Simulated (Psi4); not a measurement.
# TPSSh/def2-SVPD run of Cu2 (SMILES [Cu][Cu])

What is the vertical singlet–triplet gap of Cu2 at TPSSh/def2-SVPD? 

The results are computed with Psi4 1.11.

7 further runs of the same task are left out: 6 that didn't finish, 1 set aside as unsound or not needed.

**What is known from experiment.**

The values below describe the free Cu₂ molecule and are all taken from reference works. The spectroscopic constants refer to its ¹Σg⁺ ground state.

Supersonic beam spectroscopy, applied to dimers in a jet, gives a first ionisation potential of 7.894 ± 0.015 eV [2]. A second compilation lists 7.90 eV [1], the same within that uncertainty. The jet work also gives a harmonic stretching frequency of 266.1 cm⁻¹ [2]. Compiled spectroscopic data put ωe at 266.4 cm⁻¹ [6], while another value from gas-phase spectroscopy is 264.55 cm⁻¹ [3]. These three frequencies span just under 2 cm⁻¹.

Optical spectroscopy of the gas-phase dimer gives an equilibrium bond length of 2.220 Å [2]. A compiled distance of 4.19 a.u. [7] agrees with this to within 0.01 Å. Another compilation has 2.21 Å [6], slightly below the usual 2.22 Å and possibly truncated, so 2.220 Å is the better reference.

High-temperature mass spectrometry gives a dissociation energy D₀ of 2.04 eV, corrected to 0 K with partition functions [3]. Compiled bond energies of 46 kcal/mol [4] and 45 ± 2 kcal/mol [5] correspond to about 2.0 eV, and the mass-spectrometric result lies right at the upper limit of the range quoted for the latter. A well depth Dₑ calculated with fixed nuclei should be compared with D₀ only after subtracting the zero-point energy of the stretch, about 0.02 eV.

Thermochemical tables give a standard enthalpy of formation of 484.2 kJ/mol for the gaseous dimer [8]. This is measured from solid copper, so it combines the cost of vaporising two atoms with the energy regained when they bind, and is not itself a bond energy.

Sources

[1] a printed reference work, on ionic radii, ionisation potentials and electron affinities
[2] a printed reference work, on bond lengths and energies of transition metal dimers
[3] a printed reference work, on spectroscopic constants of transition-metal dimer molecules
[4] a printed reference work, on lone pairs, electronegativity and diatomic bond energies
[5] a printed reference work, on relativistic effects in heavy metal hydrides and dimers
[6] a printed reference work, on molecular orbitals and spectroscopic parameters of dimers
[7] a printed reference work, on real-space finite-difference calculations of diatomic molecules
[8] a printed reference work, on standard thermodynamic properties of inorganic substances

The runs below aren't set against these values.

### 1 The system as given

The species is Cu2 (2 atoms), meant as a singlet with charge 0. As SMILES, `[Cu][Cu]`. Geometry: the measured bond length.

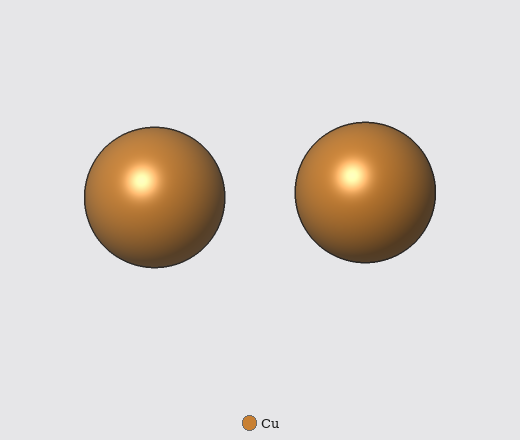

The structure, seen from a chosen angle (copper orange).

### 2 Energy and forces at TPSSh/def2-SVPD

File cu2.dat:

```
memory 1.6 GB

molecule system {
  0 1
  Cu     0.000000     0.000000     0.000000
  Cu     0.000000     0.000000     2.219700
  symmetry c1
}

set reference rks
set puream true
set e_convergence 1e-09
set d_convergence 1e-08
set scf_type pk
set dft_radial_points 99
set dft_spherical_points 590

energy_value, wavefunction = gradient("tpssh/def2-SVPD", return_wfn=True)
oeprop(wavefunction, "LOWDIN_CHARGES", "WIBERG_LOWDIN_INDICES", "MAYER_INDICES")
```

Command:

```sh
psi4 -n 1 cu2.dat cu2.out
```

cu2.out:

```text
[...]
  Running in c1 symmetry.
[...]
  Nuclear repulsion =  200.494676836270656
[...]
  Multiplicity = 1
[...]
  Nalpha       = 29
  Nbeta        = 29
[...]
    Number of basis functions: 68
[...]
   @RKS iter   1: -3276.34866180984682   -7.21037e-01   4.33976e-02 DIIS/ADIIS
[...]
   @RKS iter  12: -3280.55218443454351   -1.81899e-12   4.58353e-10 DIIS
[...]
    Orbital Energies [Eh]
    ---------------------
    Doubly Occupied:
       1A   -322.729161     2A   -322.729132     3A    -38.609901
       4A    -38.609878     5A    -33.801434     6A    -33.801432
       7A    -33.798930     8A    -33.798930     9A    -33.798910
      10A    -33.798910    11A     -4.184170    12A     -4.183503
      13A     -2.684744    14A     -2.679357    15A     -2.674331
      16A     -2.674331    17A     -2.673829    18A     -2.673829
      19A     -0.225472    20A     -0.205024    21A     -0.205024
      22A     -0.183486    23A     -0.183486    24A     -0.177400
      25A     -0.176999    26A     -0.176998    27A     -0.171259
      28A     -0.171259    29A     -0.169420
[...]
  @RKS Final Energy: -3280.55218443454351
   => Energetics <=
    Nuclear Repulsion Energy =            200.4946768362706564
    One-Electron Energy =               -4975.9878888659304721
    Two-Electron Energy =                1616.2152797914138773
    DFT Exchange-Correlation Energy =    -121.2742521962976383
    Empirical Dispersion Energy =           0.0000000000000000
    VV10 Nonlocal Energy =                  0.0000000000000000
    Total Energy =                      -3280.5521844345435056
[...]
 Multipole Moments:
 ------------------------------------------------------------------------------------
     Multipole            Electronic (a.u.)      Nuclear  (a.u.)        Total (a.u.)
 ------------------------------------------------------------------------------------
 L = 1.  Multiply by 2.5417464519 to convert [e a0] to [Debye]
 Dipole X            :          0.0000000            0.0000000            0.0000000
 Dipole Y            :          0.0000000            0.0000000            0.0000000
 Dipole Z            :         -0.0000000            0.0000000           -0.0000000
 Magnitude           :                                                    0.0000000
[...]
  -Total Gradient:
     Atom            X                  Y                   Z
    ------   -----------------  -----------------  -----------------
       1       -0.000000000002    -0.000000000000    -0.003273149225
       2       -0.000000000002     0.000000000000     0.003273149225
[...]
```

Wall time 30 s (1 thread of Intel Xeon at 2.50GHz (Skylake/Cascade Lake), shared host); peak memory 0.65 GiB.

### 3 The triplet: a single-point energy at UTPSSh/def2-SVPD

File cu2.json:

```json
{
  "schema_name": "qcschema_input",
  "schema_version": 1,
  "molecule": {
    "schema_name": "qcschema_molecule",
    "schema_version": 2,
    "symbols": ["Cu", "Cu"],
    "geometry": [0.0, 0.0, 0.0, 0.0, 0.0, 4.19462508],
    "molecular_charge": 0,
    "molecular_multiplicity": 3,
    "fix_symmetry": "c1",
    "fix_com": true,
    "fix_orientation": true
  },
  "driver": "energy",
  "model": {
    "method": "tpssh",
    "basis": "def2-SVPD"
  },
  "keywords": {
    "reference": "uks",
    "puream": true,
    "e_convergence": 1e-09,
    "d_convergence": 1e-08,
    "scf_type": "pk",
    "dft_radial_points": 99,
    "dft_spherical_points": 590,
    "maxiter": 100
  }
}
```

Command:

```sh
psi4 --qcschema cu2.json -n 1 --memory 1600MB
```

stdout:

```text
[...]
  Running in c1 symmetry.
[...]
  Nuclear repulsion =  200.494676868713157
[...]
  Multiplicity = 3
[...]
  Nalpha       = 30
  Nbeta        = 28
[...]
    Number of basis functions: 68
[...]
   @UKS iter   1: -3276.38914744465092   -7.61522e-01   4.30284e-02 DIIS/ADIIS
[...]
   @UKS iter  16: -3280.48587921980698    1.36424e-12   1.56775e-09 DIIS
[...]
   @S^2 Observed:                2.004638405E+00
[...]
    Orbital Energies [Eh]
    ---------------------
    Alpha Occupied:
       1A   -322.772048     2A   -322.772019     3A    -38.653618
       4A    -38.653593     5A    -33.848312     6A    -33.848311
       7A    -33.840795     8A    -33.840795     9A    -33.840775
      10A    -33.840775    11A     -4.228768    12A     -4.228073
      13A     -2.733201    14A     -2.727784    15A     -2.716576
      16A     -2.716576    17A     -2.716051    18A     -2.716051
      19A     -0.276805    20A     -0.250254    21A     -0.250254
      22A     -0.228812    23A     -0.226913    24A     -0.226913
      25A     -0.220136    26A     -0.220136    27A     -0.219026
      28A     -0.213642    29A     -0.213642    30A     -0.129645
    Alpha Virtual:
[...]
  @UKS Final Energy: -3280.48587921980698
   => Energetics <=
    Nuclear Repulsion Energy =            200.4946768687131566
    One-Electron Energy =               -4973.5351857585392281
    Two-Electron Energy =                1613.7939306678140383
    DFT Exchange-Correlation Energy =    -121.2393009977951550
    Empirical Dispersion Energy =           0.0000000000000000
    VV10 Nonlocal Energy =                  0.0000000000000000
    Total Energy =                      -3280.4858792198069750
[...]
 Multipole Moments:
 ------------------------------------------------------------------------------------
     Multipole            Electronic (a.u.)      Nuclear  (a.u.)        Total (a.u.)
 ------------------------------------------------------------------------------------
 L = 1.  Multiply by 2.5417464519 to convert [e a0] to [Debye]
 Dipole X            :          0.0000000            0.0000000            0.0000000
 Dipole Y            :         -0.0000000            0.0000000           -0.0000000
 Dipole Z            :       -121.6441273          121.6441273           -0.0000000
 Magnitude           :                                                    0.0000000
[...]
```

The result, in JSON:

```text
{
 "driver": "energy",
 "model": {
  "method": "tpssh",
  "basis": "def2-SVPD"
 },
 "success": true,
 "return_result": -3280.485879219807,
 "properties": {
  "calcinfo_nbasis": 68,
  "calcinfo_nmo": 68,
  "calcinfo_nalpha": 30,
  "calcinfo_nbeta": 28,
  "calcinfo_natom": 2,
  "nuclear_repulsion_energy": 200.49467686871316,
  "return_energy": -3280.485879219807,
  "scf_one_electron_energy": -4973.535185758539,
  "scf_two_electron_energy": 1613.793930667814,
  "scf_xc_energy": -121.23930099779516,
  "scf_dipole_moment": [6.813634120790824e-15, -6.504881615252558e-15, -6.810125796619104e-10],
  "scf_total_energy": -3280.485879219807,
  "scf_iterations": 16
 }
}
```

Run time: 37 s. Hardware: 1 thread of Intel Xeon at 2.50GHz (Skylake/Cascade Lake), shared host; peak memory 0.65 GiB.

### 4 What came out

Level: TPSSh/def2-SVPD.

| quantity | value |
| --- | --- |
| singlet: total energy | -3280.55218 Eh |
| singlet: dipole moment | 0.00 D |
| singlet: HOMO energy | -4.61 eV |
| singlet: LUMO energy | -2.08 eV |
| singlet: HOMO–LUMO gap | 2.53 eV |
| singlet: largest force on an atom | 0.168 eV/Å |
| triplet: total energy | -3280.48588 Eh |
| triplet: dipole moment | 0.00 D |
| triplet: HOMO energy (highest over α and β) | -3.53 eV |
| triplet: ⟨S²⟩ | 2.005 |
| vertical energy of the triplet above the singlet | 1.804 eV |

At this shape the triplet lies 1.80 eV (42 kcal/mol) above the singlet.
